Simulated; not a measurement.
# One shape, several levels: SiH2 (SMILES [H][Si][H])

Aim: a comparison of 5 runs (UB3LYP/3-21G, UPBE/3-21G, r2SCAN0/3-21G, CCSD(T)/3-21G, FCI/3-21G) of SiH2. 

Program for the calculation: unnamed code.

61 further runs of the same task are left out: 61 set aside as unsound or not needed.

**Experimental background.**

Silylene is a bent molecule with a singlet ground state, in which silicon keeps a lone pair of largely s character and binds the two hydrogens mainly through its p orbitals, so that the H–Si–H angle lies close to a right angle. Reference works give this angle as 92.5° [1] and, for the effective r₀ structure, 92.1° [4]; the Si–H bond length is given as 0.1516 nm [1].

The compiled rotational constants of the ground vibrational level are A₀ = 8.096 cm⁻¹, B₀ = 7.021 cm⁻¹ and C₀ = 3.700 cm⁻¹ [4]. Zero-point motion lowers them slightly, by roughly 2% or less, from the constants of the static equilibrium geometry.

The lone pair also governs the lowest singlet excitation, Ã ¹B₁ ← X̃¹A₁, which promotes one of its electrons into the empty out-of-plane p orbital. Laser-induced fluorescence in silane or disilane plasmas uses excitation at 580 nm [5]. This wavelength pumps a single vibronic band, and is neither an absorption maximum nor a vertical excitation energy.

For the energy of forming the molecule from the elements, a reference work gives an enthalpy of 273 ± 2 kJ/mol for the singlet at 298 K [3]. Older compiled values are lower: kinetic work is quoted at 243, 248, 254 ± 5 and 256 ± 5 kJ/mol [1], and another compilation gives 245.2 ± 15 kJ/mol at 298 K [2]. Later work supports a value near 273 kJ/mol, which is therefore the one to set beside a calculation. The comparison requires the singlet state, since the triplet lies well above it. As compiled figures, these values suit a general check of structure and energetics better than a fine test of method.

Sources

[1] a printed reference work, on structures and heats of formation of silylenes
[2] a printed reference work, on heats of formation of free radicals
[3] a printed reference work, on enthalpies of formation of free radicals
[4] a printed reference work, on rotational constants and geometry of small molecules
[5] a printed reference work, on laser-induced fluorescence detection of plasma species

This is context; the session makes no direct comparison.

## Step 1: The system as given

SiH2 has 3 atoms, charge 0, and is taken as a singlet. As SMILES, `[H][Si][H]`. The H3–Si1 distance was set to 2.970 Å, away from the relaxed value. At this shape a bond of the SMILES string is far longer than usual.

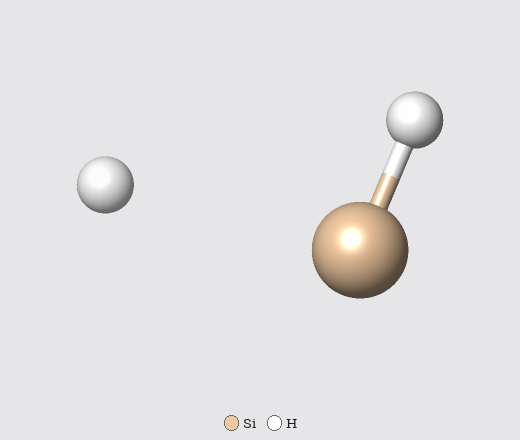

The structure, seen from a chosen angle (silicon light orange, hydrogen white).

## Step 2: A single-point energy at UB3LYP/3-21G (run 1)

File input.yaml:

```yaml
basis:
  gaussian:
    orbitals: 3-21G.json
crystal:
  periodic: [false, false, false]
  atoms:
    - symbol: Si
      position_ang: [1.125860, -0.044489, -1.629664]
    - symbol: H
      position_ang: [2.230870, -0.056339, -0.636554]
    - symbol: H
      position_ang: [-1.115450, 0.028170, 0.318290]
hamiltonian:
  xc: {name: B3LYP}
accuracy: high
magnetization:
  spin_polarized: true
```

The basis set 3-21G is read from a file made from the Basis Set Exchange's data (not shown).

The run is started by

```bash
$ dft run input.yaml --threads 1 --pin off --max-ram 2610MiB --events-out events.jsonl --progress --plain --runs-dir runs
```

The program printed:

```text
Warning: RAYON_NUM_THREADS=1 ignored (pool sized by the plan → 1); use --threads N
Functional definition: B3LYP
  name "B3LYP"
  parameter a0 = 0.2
  parameter ax = 0.72
  parameter ac = 0.81
  exchange = (1 - a0 - ax)*slater_x + ax*b88_x + a0*exact_x
  correlation = (1 - ac)*vwn_rpa_c + ac*lyp_c
324 factors; integrals over basis functions are off by at most 3.3e-9 eV
mean field evaluation 1: about -7861.5024 eV, gradient 1.1e1 eV
mean field evaluation 2: about -7854.4515 eV, gradient 1.8e1 eV
mean field evaluation 4: about -7863.2877 eV, gradient 2.9e0 eV
mean field evaluation 8: about -7863.4146 eV, gradient 9.1e-3 eV
mean field evaluation 16: about -7863.4089 eV, gradient 2.6e-6 eV
mean field evaluation 32: about -7863.6842 eV, gradient 1.7e-8 eV
mean field evaluation 64: about -7863.6842 eV, gradient 4.8e-3 eV
mean field -7863.68415513 eV, -288.9850625045 hartree, gradient 1.6e-8 eV, S^2 0.624243; 8 other end points of the search recorded, 0 dependent functions left out
reference -7863.68418321 eV, -288.9850635365 hartree; 8, 8 occupied and 9, 9 virtual orbitals, 324 factors
Total energy: -7863.68418321 eV, -288.9850635365 hartree
```

Wall time 3.9 s (1 thread of Arm Neoverse V1, shared host); peak memory 0.098 GiB.

## Step 3: A single-point energy at UPBE/3-21G (run 2)

File input.yaml:

```yaml
crystal:
  periodic: [false, false, false]
  atoms:
    - {symbol: Si, position_ang: [1.125860, -0.044489, -1.629664]}
    - {symbol: H, position_ang: [2.230870, -0.056339, -0.636554]}
    - {symbol: H, position_ang: [-1.115450, 0.028170, 0.318290]}
basis:
  gaussian: {orbitals: 3-21G.json}
magnetization: {spin_polarized: true}
hamiltonian: {xc: pbe}
accuracy: high
```

The basis set 3-21G is read from a file made from the Basis Set Exchange's data (not shown).

The run is started by

```bash
$ dft run input.yaml --threads 1 --pin off --max-ram 2610MiB --events-out events.jsonl --progress --plain --runs-dir runs
```

The program printed:

```text
Warning: RAYON_NUM_THREADS=1 ignored (pool sized by the plan → 1); use --threads N
Functional definition: PBE
  name "PBE"
  parameter kappa = 0.804
  parameter beta = 0.06672455060314922
  exchange = pbe_x(kappa = kappa, mu = beta*pi^2/3)
  correlation = pbe_c(beta = beta)
324 factors; integrals over basis functions are off by at most 3.3e-9 eV
mean field evaluation 1: about -7856.6927 eV, gradient 1.1e1 eV
mean field evaluation 2: about -7845.3976 eV, gradient 1.7e1 eV
mean field evaluation 4: about -7857.8548 eV, gradient 6.8e0 eV
mean field evaluation 8: about -7858.4043 eV, gradient 3.8e0 eV
mean field evaluation 16: about -7858.5886 eV, gradient 1.8e-8 eV
mean field evaluation 32: about -7858.6959 eV, gradient 2.8e-8 eV
mean field evaluation 64: about -7858.6959 eV, gradient 3.9e-4 eV
mean field evaluation 96: about -7858.5385 eV, gradient 1.9e0 eV
mean field -7858.69589837 eV, -288.8017474497 hartree, gradient 2.5e-8 eV, S^2 0.524029; 10 other end points of the search recorded, 0 dependent functions left out
reference -7858.69590060 eV, -288.8017475317 hartree; 8, 8 occupied and 9, 9 virtual orbitals, 324 factors
Total energy: -7858.69590060 eV, -288.8017475317 hartree
```

Run time: 3.6 s. Hardware: 1 thread of Arm Neoverse V1, shared host; peak memory 0.098 GiB.

Runs 3 to 4 aren't shown in full; the table further down has their settings and results.

## Step 4: The energy at FCI/3-21G (run 5)

File molecule.yaml:

```yaml
crystal:
  periodic: [false, false, false]
  atoms:
    - {symbol: Si, position_ang: [1.125860, -0.044489, -1.629664]}
    - {symbol: H, position_ang: [2.230870, -0.056339, -0.636554]}
    - {symbol: H, position_ang: [-1.115450, 0.028170, 0.318290]}
basis:
  gaussian: {orbitals: 3-21G.json}
correlation: {method: fci, frozen_orbitals: {H: 0, Si: 5}}
accuracy: high
```

The basis set 3-21G is read from a file made from the Basis Set Exchange's data (not shown).

The run is started by

```bash
$ dft run molecule.yaml --threads 1 --pin off --max-ram 2610MiB --events-out events.jsonl --progress --plain --runs-dir runs
```

The program printed (excerpt; [...] marks lines left out):

```text
Warning: RAYON_NUM_THREADS=1 ignored (pool sized by the plan → 1); use --threads N
Functional definition: HF
  name "HF"
[...]
324 factors; integrals over basis functions are off by at most 3.3e-9 eV
[...]
mean field -7846.29769298 eV, -288.3461218055 hartree, gradient 4.2e-8 eV, S^2 0.000000; 1 other end points of the search recorded, 0 dependent functions left out; unrestricted orbitals would lower it
[...]
unrestricted determinant -7847.93907360 eV, -288.4064414306 hartree, S^2 0.9043
5 core orbitals not correlated: weight in the atoms' cores, before any rotation towards them, 1.000 or more for the frozen orbitals, at most 0.000 for the correlated occupied ones
reference -7846.29769298 eV, -288.3461218055 hartree; 3, 3 occupied and 9, 9 virtual orbitals, 324 factors
state -7849.51265695 eV, -288.4642695523 hartree
Total energy: -7849.51265695 eV, -288.4642695523 hartree
```

Wall time 0.57 s (1 thread of Arm Neoverse V1, shared host).

## Step 5: The series

```
run          level  frozen core orbitals  energy (Eh)  wall time
  1   UB3LYP/3-21G                     –  -288.985064      3.9 s
  2     UPBE/3-21G                     –  -288.801748      3.6 s
  3  r2SCAN0/3-21G                     –  -288.892061      1.4 s
  4  CCSD(T)/3-21G                     5  -288.464264     0.16 s
  5      FCI/3-21G                     5  -288.464270     0.57 s
```

## Step 6: Outcome

| quantity | value |
| --- | --- |
| run 5: total energy | -288.46427 Eh |
| run 5: correlation energy (5 core orbitals frozen) | -118.1 mEh |

Against full CI in this basis: CCSD(T) +0.0 mEh. Totals of different functionals can't be ranked against each other. In run 4 the T1 diagnostic is large, so a single reference may not serve. In run 4 the log says that unrestricted orbitals would lower the reference, so the values rest on an unstable closed-shell determinant (other closed-shell runs at this shape may share the fault). In runs 3, 4 a closed-shell determinant meets a far-stretched bond, which it describes badly. Spin contamination of the reference: run 1 ⟨S²⟩ = 0.62, run 2 ⟨S²⟩ = 0.52. Where it is this large, the reference is a mixture of spin states, and values that rest on it are in doubt. All runs together took 9.7 s, the longest 3.9 s.
